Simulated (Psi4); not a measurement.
# MP2/cc-pVTZ run of LiF (SMILES [Li][F])

Aim: the vertical singlet–triplet gap of LiF at MP2/cc-pVTZ, from 2 runs. 

The calculation is run with Psi4 1.11.

1 further run of the same task is left out (it didn't finish).

**Experimental background.**

These values describe the gas-phase molecule, not the rock-salt crystal, and are taken from reference works.

Molecular spectroscopy gives a harmonic wavenumber ωe of 910.3 cm⁻¹ and a rotational constant Be of 1.345 cm⁻¹ for the X ¹Σ⁺ ground state [9]. Both fit the common isotopologue ⁷Li¹⁹F; with ⁶Li the first would be about 6% higher and the second about 12% higher. The counterpart of ωe is a computed harmonic wavenumber, not an anharmonic fundamental.

For the structure, one compilation gives an equilibrium distance of 1.56 Å [7] and another a bond length of 1.564 Å [8]. The second figure also follows from Be with the masses of ⁷Li and ¹⁹F.

The electric dipole moment is given as 6.3 D [2], 6.33 D [3] and 21.11 × 10⁻³⁰ C m [1]. The last two are the same value in different units, to within rounding.

In thermochemistry, the bond energy is put at 135.8 kcal/mol [4], 138 kcal/mol [6] and 573 kJ/mol [5], the last falling between the other two. These energies refer to separation into neutral atoms, although the molecule is strongly ionic near its equilibrium distance. Their spread of about 2 kcal/mol makes them a coarse test of a calculation.

For the gas-phase reaction Li + HF → LiF + H, the energy change is −0.95 kcal/mol with zero-point energy included and +3.50 kcal/mol without it [10]. The sign changes because the stiff vibration of HF holds much more zero-point energy than that of LiF. A difference of bare electronic energies therefore belongs beside the positive value.

Sources

[1] a printed reference work, on ionic bonding in gas-phase alkali halide molecules
[2] a printed reference work, on supercell quantum mechanical methods for crystal defects
[3] a printed reference work, on bond lengths and dipole moments of small molecules
[4] a printed reference work, on bonding in heteronuclear diatomic molecules
[5] a printed reference work, on melting points, boiling points and bond dissociation energies
[6] a printed reference work, on polar covalence and bond energies of gaseous halides
[7] a printed reference work, on thermodynamic properties and molecular dipole moments tables
[8] a printed reference work, on calculated and experimental geometries of small molecules
[9] a printed reference work, on spectroscopic constants of diatomic molecules
[10] a printed reference work, on ab initio potential surface of lithium-hydrogen fluoride reaction

This is context; the session makes no direct comparison.

## 1. The system as given

The species is LiF (2 atoms), meant as a singlet with charge 0. SMILES: `[Li][F]`. The coordinates come from a PBE0-D4/def2-TZVP relaxation.

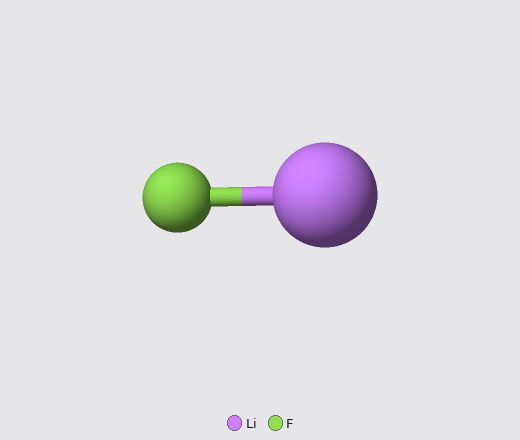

The structure, seen from a chosen angle (lithium purple, fluorine green).

## 2. A single-point energy at MP2/cc-pVTZ

File job.py:

```python
import psi4

psi4.set_memory('2200 MB')
psi4.set_num_threads(1)
psi4.core.set_output_file('fli.out', False)

molecule = psi4.geometry("""
Li    -0.664430     0.218370    -0.344950
F      0.664430    -0.218370     0.344950
symmetry c1
no_reorient
no_com
""")

psi4.set_options({
    'basis': 'cc-pVTZ',
    'reference': 'rhf',
    'puream': True,
    'e_convergence': 1e-09,
    'd_convergence': 1e-08,
    'scf_type': 'pk',
    'num_frozen_docc': 1,
    'mp2_type': 'conv',
})

e = psi4.energy('mp2', molecule=molecule)
print(f'mp2 energy: {e:.10f} Eh')
```

Launch:

```sh
$ python job.py
```

fli.out, shortened:

```text
[...]
  Running in c1 symmetry.
[...]
  Nuclear repulsion =    9.160769998843989
[...]
  Multiplicity = 1
[...]
  Nalpha       = 6
  Nbeta        = 6
[...]
    Number of basis functions: 60
[...]
   @RHF iter   1:  -106.87911471700390   -6.66028e-01   8.89999e-03 ADIIS/DIIS
[...]
   @RHF iter  10:  -106.98009505252381   -1.09424e-12   2.04935e-09 DIIS
[...]
    Orbital Energies [Eh]
    ---------------------
    Doubly Occupied:
       1A    -26.113423     2A     -2.437866     3A     -1.378864
       4A     -0.499239     5A     -0.475261     6A     -0.475261
[...]
  @RHF Final Energy:  -106.98009505252381
   => Energetics <=
    Nuclear Repulsion Energy =              9.1607699988439890
    One-Electron Energy =                -169.5219059236595172
    Two-Electron Energy =                  53.3810408722917131
    Total Energy =                       -106.9800950525238079
[...]
 Multipole Moments:
 ------------------------------------------------------------------------------------
     Multipole            Electronic (a.u.)      Nuclear  (a.u.)        Total (a.u.)
 ------------------------------------------------------------------------------------
 L = 1.  Multiply by 2.5417464519 to convert [e a0] to [Debye]
 Dipole X            :         -9.6909780            7.5335444           -2.1574336
 Dipole Y            :          3.1850140           -2.4759570            0.7090571
 Dipole Z            :         -5.0312341            3.9111662           -1.1200679
 Magnitude           :                                                    2.5321599
[...]
	SCS-MP2 Total Energy (a.u.)        :  -107.26509731172149
	SOS-MP2 Total Energy (a.u.)        :  -107.24032851673428
	SCSN-MP2 Total Energy (a.u.)       :  -107.11087429005624
[...]
	SOS-PI-MP2 Total Energy (a.u.)     :  -107.28370076076936
[...]
	MP2 Total Energy (a.u.)            :  -107.27126265766081
[...]
```

On the terminal:

```text
mp2 energy: -107.2712626577 Eh
```

Run time: 7.5 s. Hardware: 1 thread of Intel Xeon at 2.50GHz (Skylake/Cascade Lake), shared host; peak memory 0.32 GiB.

## 3. The triplet

File input.dat:

```
memory 2200 MB

molecule geom {
  0 3
  Li
  F 1 r2

  r2 = 1.559671
  symmetry c1
  no_reorient
  no_com
}

set basis cc-pVTZ
set reference uhf
set puream true
set e_convergence 1e-09
set d_convergence 1e-08
set scf_type pk
set num_frozen_docc 1
set mp2_type conv
set maxiter 100

result, w = energy("mp2", return_wfn=True)
```

Launch:

```sh
$ psi4 -n 1 input.dat output.dat
```

output.dat, shortened:

```text
[...]
  Running in c1 symmetry.
[...]
  Nuclear repulsion =    9.160768321068995
[...]
  Multiplicity = 3
[...]
  Nalpha       = 7
  Nbeta        = 5
[...]
    Number of basis functions: 60
[...]
   @UHF iter   1:  -106.79469427510244   -5.81608e-01   3.00952e-03 ADIIS/DIIS
[...]
   @UHF iter  11:  -106.80727916358299   -3.95062e-12   3.75657e-09 DIIS
[...]
   @S^2 Observed:                2.003451125E+00
[...]
    Orbital Energies [Eh]
    ---------------------
    Alpha Occupied:
       1A    -26.528544     2A     -2.482831     3A     -1.802853
       4A     -0.966445     5A     -0.870665     6A     -0.852838
       7A     -0.178438
    Alpha Virtual:
       8A      0.022466     9A      0.025207    10A      0.031540
      11A      0.116338    12A      0.120447    13A      0.122001
      14A      0.170671    15A      0.198046    16A      0.198187
      17A      0.208523    18A      0.215458    19A      0.243477
      20A      0.441547    21A      0.445769    22A      0.504794
      23A      0.505934    24A      0.507211    25A      0.519822
[...]
  @UHF Final Energy:  -106.80727916358299
   => Energetics <=
    Nuclear Repulsion Energy =              9.1607683210689945
    One-Electron Energy =                -166.0741608936300793
    Two-Electron Energy =                  50.1061134089781035
    Total Energy =                       -106.8072791635829901
  UHF NO Occupations:
  HONO-2 :    5  A 1.9986953
  HONO-1 :    6  A 1.0000000
[...]
 Multipole Moments:
 ------------------------------------------------------------------------------------
     Multipole            Electronic (a.u.)      Nuclear  (a.u.)        Total (a.u.)
 ------------------------------------------------------------------------------------
 L = 1.  Multiply by 2.5417464519 to convert [e a0] to [Debye]
 Dipole X            :         -0.0000000            0.0000000           -0.0000000
 Dipole Y            :          0.0000000            0.0000000            0.0000000
 Dipole Z            :          0.6475937            0.6966423            1.3442360
 Magnitude           :                                                    1.3442360
[...]
	SCS-MP2 Total Energy (a.u.)        :  -107.02056788473331
	SOS-MP2 Total Energy (a.u.)        :  -107.00393073201218
	SCSN-MP2 Total Energy (a.u.)       :  -106.89512332995055
[...]
	SOS-PI-MP2 Total Energy (a.u.)     :  -107.03670599341704
[...]
	MP2 Total Energy (a.u.)            :  -107.02106692877071
[...]
```

It took 6.6 s on 1 thread of Intel Xeon at 2.50GHz (Skylake/Cascade Lake), shared host; peak memory 0.32 GiB.

## 4. Results

Level: MP2/cc-pVTZ, 1 core orbital frozen.

```
                                                           quantity          value
                                              singlet: total energy  -107.27126 Eh
                       singlet: HOMO energy (Hartree–Fock orbitals)      -12.93 eV
                       singlet: LUMO energy (Hartree–Fock orbitals)       -0.10 eV
                     singlet: HOMO–LUMO gap (Hartree–Fock orbitals)       12.83 eV
                singlet: correlation energy (1 core orbital frozen)     -291.2 mEh
                                              triplet: total energy  -107.02107 Eh
triplet: HOMO energy (Hartree–Fock orbitals) (highest over α and β)       -4.86 eV
 triplet: LUMO energy (Hartree–Fock orbitals) (lowest over α and β)       -1.93 eV
                triplet: correlation energy (1 core orbital frozen)     -213.8 mEh
                         triplet: ⟨S²⟩ of the reference determinant          2.003
                   vertical energy of the triplet above the singlet       6.808 eV
```

**Reading.** At this shape the triplet lies 6.81 eV (657 kJ/mol) above the singlet.
